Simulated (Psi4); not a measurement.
# AlCl3 (aluminium trichloride (monomer)): B3LYP/6-31G(d) (Cartesian functions)

Aim: the vertical singlet–triplet gap of AlCl3 (aluminium trichloride (monomer)) at B3LYP/6-31G* (Cartesian functions), from 2 runs. 

The results are computed with Psi4 1.11.

**Experimental background.**

The AlCl₃ monomer is a planar molecule of D₃h symmetry, in which three equivalent polar Al–Cl bonds surround an aluminium atom that is short of an electron pair and therefore readily forms the chlorine-bridged dimer Al₂Cl₆.

For the length of these bonds, one reference work gives 2.063 Å from gas electron diffraction [5] and another gives 206.8 pm (2.068 Å) [4], a difference of 0.005 Å. The electron-diffraction distance is averaged over thermal vibration and so exceeds the equilibrium distance of a static calculation, by roughly 0.01 Å.

The valence orbitals appear in the gas-phase photoelectron spectrum, for which a reference work lists six bands. The first four, at 12.01, 12.47, 12.73 and 13.33 eV, are assigned to chlorine π orbitals, and the last two, at 14.04 and 15.97 eV, to σ-bonding orbitals [3]. This count matches the symmetry: in D₃h the six chlorine π orbitals form four levels, two of them doubly degenerate, and the three σ-bonding orbitals form two levels, one of them doubly degenerate. The π bands span 1.32 eV, and the two σ bands lie 1.93 eV apart.

The enthalpy of formation of the gaseous monomer from the elements is given in compilations as −584.50 kJ/mol [1] and −583.2 kJ/mol [2], which differ by 1.3 kJ/mol. Both refer to one mole of AlCl₃ units as separate molecules, so the energy released on dimerisation is not included.

Sources

[1] a printed reference work, on thermochemical data of aluminium and boron compounds
[2] a printed reference work, on standard thermodynamic data of inorganic compounds
[3] a printed reference work, on photoelectron spectra of gaseous metal halides and oxides
[4] a printed reference work, on bond lengths and angles of period 3 molecules
[5] a printed reference work, on gas-phase structures of small inorganic molecules

This is context; the session makes no direct comparison.

## Step 1: The molecule

AlCl3: 4 atoms, total charge 0, spin state singlet. As SMILES, `Cl[Al](Cl)Cl`. The shape is that of a PBE0-D4/def2-TZVP optimisation.

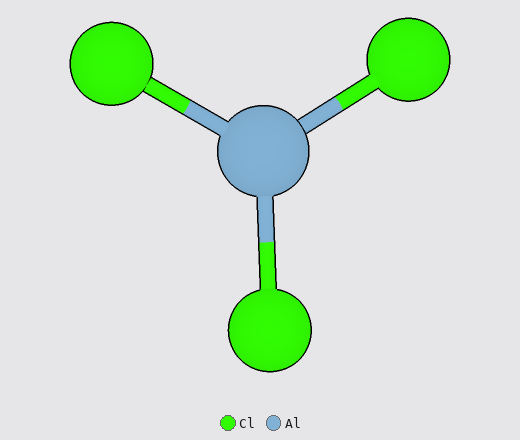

The structure, seen from a chosen angle (chlorine green, aluminium light blue).

## Step 2: A single-point energy at B3LYP/6-31G(d) (Cartesian functions)

Contents of job.py:

```python
import psi4

psi4.set_memory(2200000000)
psi4.set_num_threads(1)
psi4.core.set_output_file('output.dat', False)

mol = psi4.geometry("""
Cl    -1.135050    -0.108440     1.726210
Al     0.000010     0.000000    -0.000020
Cl     1.741960    -1.104030    -0.163630
Cl    -0.606920     1.212480    -1.562570
symmetry c1
""")

options = {'puream': False, 'e_convergence': 1e-09, 'd_convergence': 1e-08, 'scf_type': 'pk', 'dft_radial_points': 99, 'dft_spherical_points': 590}
psi4.set_options(options)

E, wfn = psi4.energy('b3lyp/6-31G*', return_wfn=True)
psi4.oeprop(wfn, 'DIPOLE', 'LOWDIN_CHARGES', 'WIBERG_LOWDIN_INDICES')
print(f'total energy {E:.8f} hartree = {E * 27.211386:.5f} eV')
```

Command:

```console
$ python job.py
```

output.dat:

```text
[...]
  Running in c1 symmetry.
[...]
  Nuclear repulsion =  297.623989262121370
[...]
  Multiplicity = 1
[...]
  Nalpha       = 32
  Nbeta        = 32
[...]
    Number of basis functions: 76
[...]
   @RKS iter   1: -1623.15514324526725   -1.00127e-01   4.89639e-03 ADIIS/DIIS
[...]
   @RKS iter   8: -1623.23291541312938   -4.32010e-12   3.43864e-09 DIIS
[...]
    Orbital Energies [Eh]
    ---------------------
    Doubly Occupied:
       1A   -101.557149     2A   -101.557148     3A   -101.557146
       4A    -56.152068     5A     -9.476133     6A     -9.476132
       7A     -9.476116     8A     -7.236397     9A     -7.236396
      10A     -7.236370    11A     -7.232228    12A     -7.232205
      13A     -7.232203    14A     -7.231359    15A     -7.231358
      16A     -7.231356    17A     -4.234564    18A     -2.790631
      19A     -2.786291    20A     -2.786291    21A     -0.850114
      22A     -0.832984    23A     -0.832983    24A     -0.472905
      25A     -0.409157    26A     -0.409155    27A     -0.374631
      28A     -0.357251    29A     -0.357250    30A     -0.350771
      31A     -0.350770    32A     -0.333066
[...]
  @RKS Final Energy: -1623.23291541312938
   => Energetics <=
    Nuclear Repulsion Energy =            297.6239892621213698
    One-Electron Energy =               -2836.6637965695463208
    Two-Electron Energy =                 999.1990193860345926
    DFT Exchange-Correlation Energy =     -83.3921274917391173
    Empirical Dispersion Energy =           0.0000000000000000
    VV10 Nonlocal Energy =                  0.0000000000000000
    Total Energy =                      -1623.2329154131291489
[...]
 Multipole Moments:
 ------------------------------------------------------------------------------------
     Multipole            Electronic (a.u.)      Nuclear  (a.u.)        Total (a.u.)
 ------------------------------------------------------------------------------------
 L = 1.  Multiply by 2.5417464519 to convert [e a0] to [Debye]
 Dipole X            :          0.0000245           -0.0000023            0.0000222
 Dipole Y            :         -0.0000064            0.0000006           -0.0000058
 Dipole Z            :         -0.0000432            0.0000041           -0.0000391
 Magnitude           :                                                    0.0000453
[...]
```

The script printed:

```text
total energy -1623.23291541 hartree = -44170.41743 eV
```

It took 9.3 s on 1 thread of Intel Xeon Platinum 8259CL at 2.50GHz (Skylake/Cascade Lake), shared host; peak memory 0.61 GiB.

## Step 3: The triplet, same level

Contents of input.dat:

```
memory 2.2 GB

molecule {
  0 3
  Cl    -1.135050    -0.108440     1.726210
  Al     0.000010     0.000000    -0.000020
  Cl     1.741960    -1.104030    -0.163630
  Cl    -0.606920     1.212480    -1.562570
  symmetry c1
  no_reorient
  no_com
}

set globals {
  basis 6-31G*
  reference uks
  puream false
  e_convergence 1e-09
  d_convergence 1e-08
  scf_type pk
  dft_radial_points 99
  dft_spherical_points 590
  maxiter 100
}

E, wfn = energy("b3lyp", return_wfn=True)
oeprop(wfn, "LOWDIN_CHARGES", "MULLIKEN_CHARGES", "DIPOLE", title="B3LYP")
print_variables()
```

Command:

```console
$ psi4 -n 1 input.dat output.dat
```

output.dat (excerpt; [...] marks lines left out):

```text
[...]
  Running in c1 symmetry.
[...]
  Nuclear repulsion =  297.623989262121370
[...]
  Multiplicity = 3
[...]
  Nalpha       = 33
  Nbeta        = 31
[...]
    Number of basis functions: 76
[...]
   @UKS iter   1: -1622.94496641314163    1.10050e-01   4.20390e-03 DIIS/ADIIS
[...]
   @UKS iter  11: -1623.00598296033832   -1.13687e-12   6.00264e-09 DIIS
[...]
   @S^2 Observed:                2.004929524E+00
[...]
  @UKS Final Energy: -1623.00598296033832
   => Energetics <=
    Nuclear Repulsion Energy =            297.6239892621213698
    One-Electron Energy =               -2835.8899259474492283
    Two-Electron Energy =                 998.6027904818748766
    DFT Exchange-Correlation Energy =     -83.3428367568855748
    Empirical Dispersion Energy =           0.0000000000000000
    VV10 Nonlocal Energy =                  0.0000000000000000
    Total Energy =                      -1623.0059829603385424
[...]
 Multipole Moments:
 ------------------------------------------------------------------------------------
     Multipole            Electronic (a.u.)      Nuclear  (a.u.)        Total (a.u.)
 ------------------------------------------------------------------------------------
 L = 1.  Multiply by 2.5417464519 to convert [e a0] to [Debye]
 Dipole X            :          0.0000762           -0.0000756            0.0000006
 Dipole Y            :         -0.0002937            0.0003213            0.0000275
 Dipole Z            :          0.0002104           -0.0001701            0.0000403
 Magnitude           :                                                    0.0000488
[...]
  Mulliken Charges: (a.u.)
   Center  Symbol    Alpha    Beta     Spin     Total
       1    CL     8.65480  8.31101  0.34379  0.03419
       2    AL     7.03559  6.06698  0.96861 -0.10257
       3    CL     8.65480  8.31100  0.34380  0.03419
       4    CL     8.65480  8.31101  0.34380  0.03419
   Total alpha = 33.00000, Total beta = 31.00000, Total charge = -0.00000
  Lowdin Charges: (a.u.)
   Center  Symbol    Alpha    Beta     Spin     Total
       1    CL     8.70598  8.25411  0.45186  0.03991
       2    AL     6.87946  6.23716  0.64230 -0.11662
[...]
```

Wall time 15 s (1 thread of Intel Xeon Platinum 8259CL at 2.50GHz (Skylake/Cascade Lake), shared host); peak memory 0.62 GiB.

## Step 4: Results

At B3LYP/6-31G* (Cartesian functions):

| quantity | value |
| --- | --- |
| singlet: total energy | -1623.23292 Eh |
| singlet: dipole moment | 0.00 D |
| singlet: HOMO energy | -9.06 eV |
| singlet: LUMO energy | -1.64 eV |
| singlet: HOMO–LUMO gap | 7.42 eV |
| triplet: total energy | -1623.00598 Eh |
| triplet: dipole moment | 0.00 D |
| triplet: HOMO energy (highest over α and β) | -3.11 eV |
| triplet: ⟨S²⟩ | 2.005 |
| vertical energy of the triplet above the singlet | 6.175 eV |

In words: At this shape the triplet lies 6.18 eV (596 kJ/mol) above the singlet.
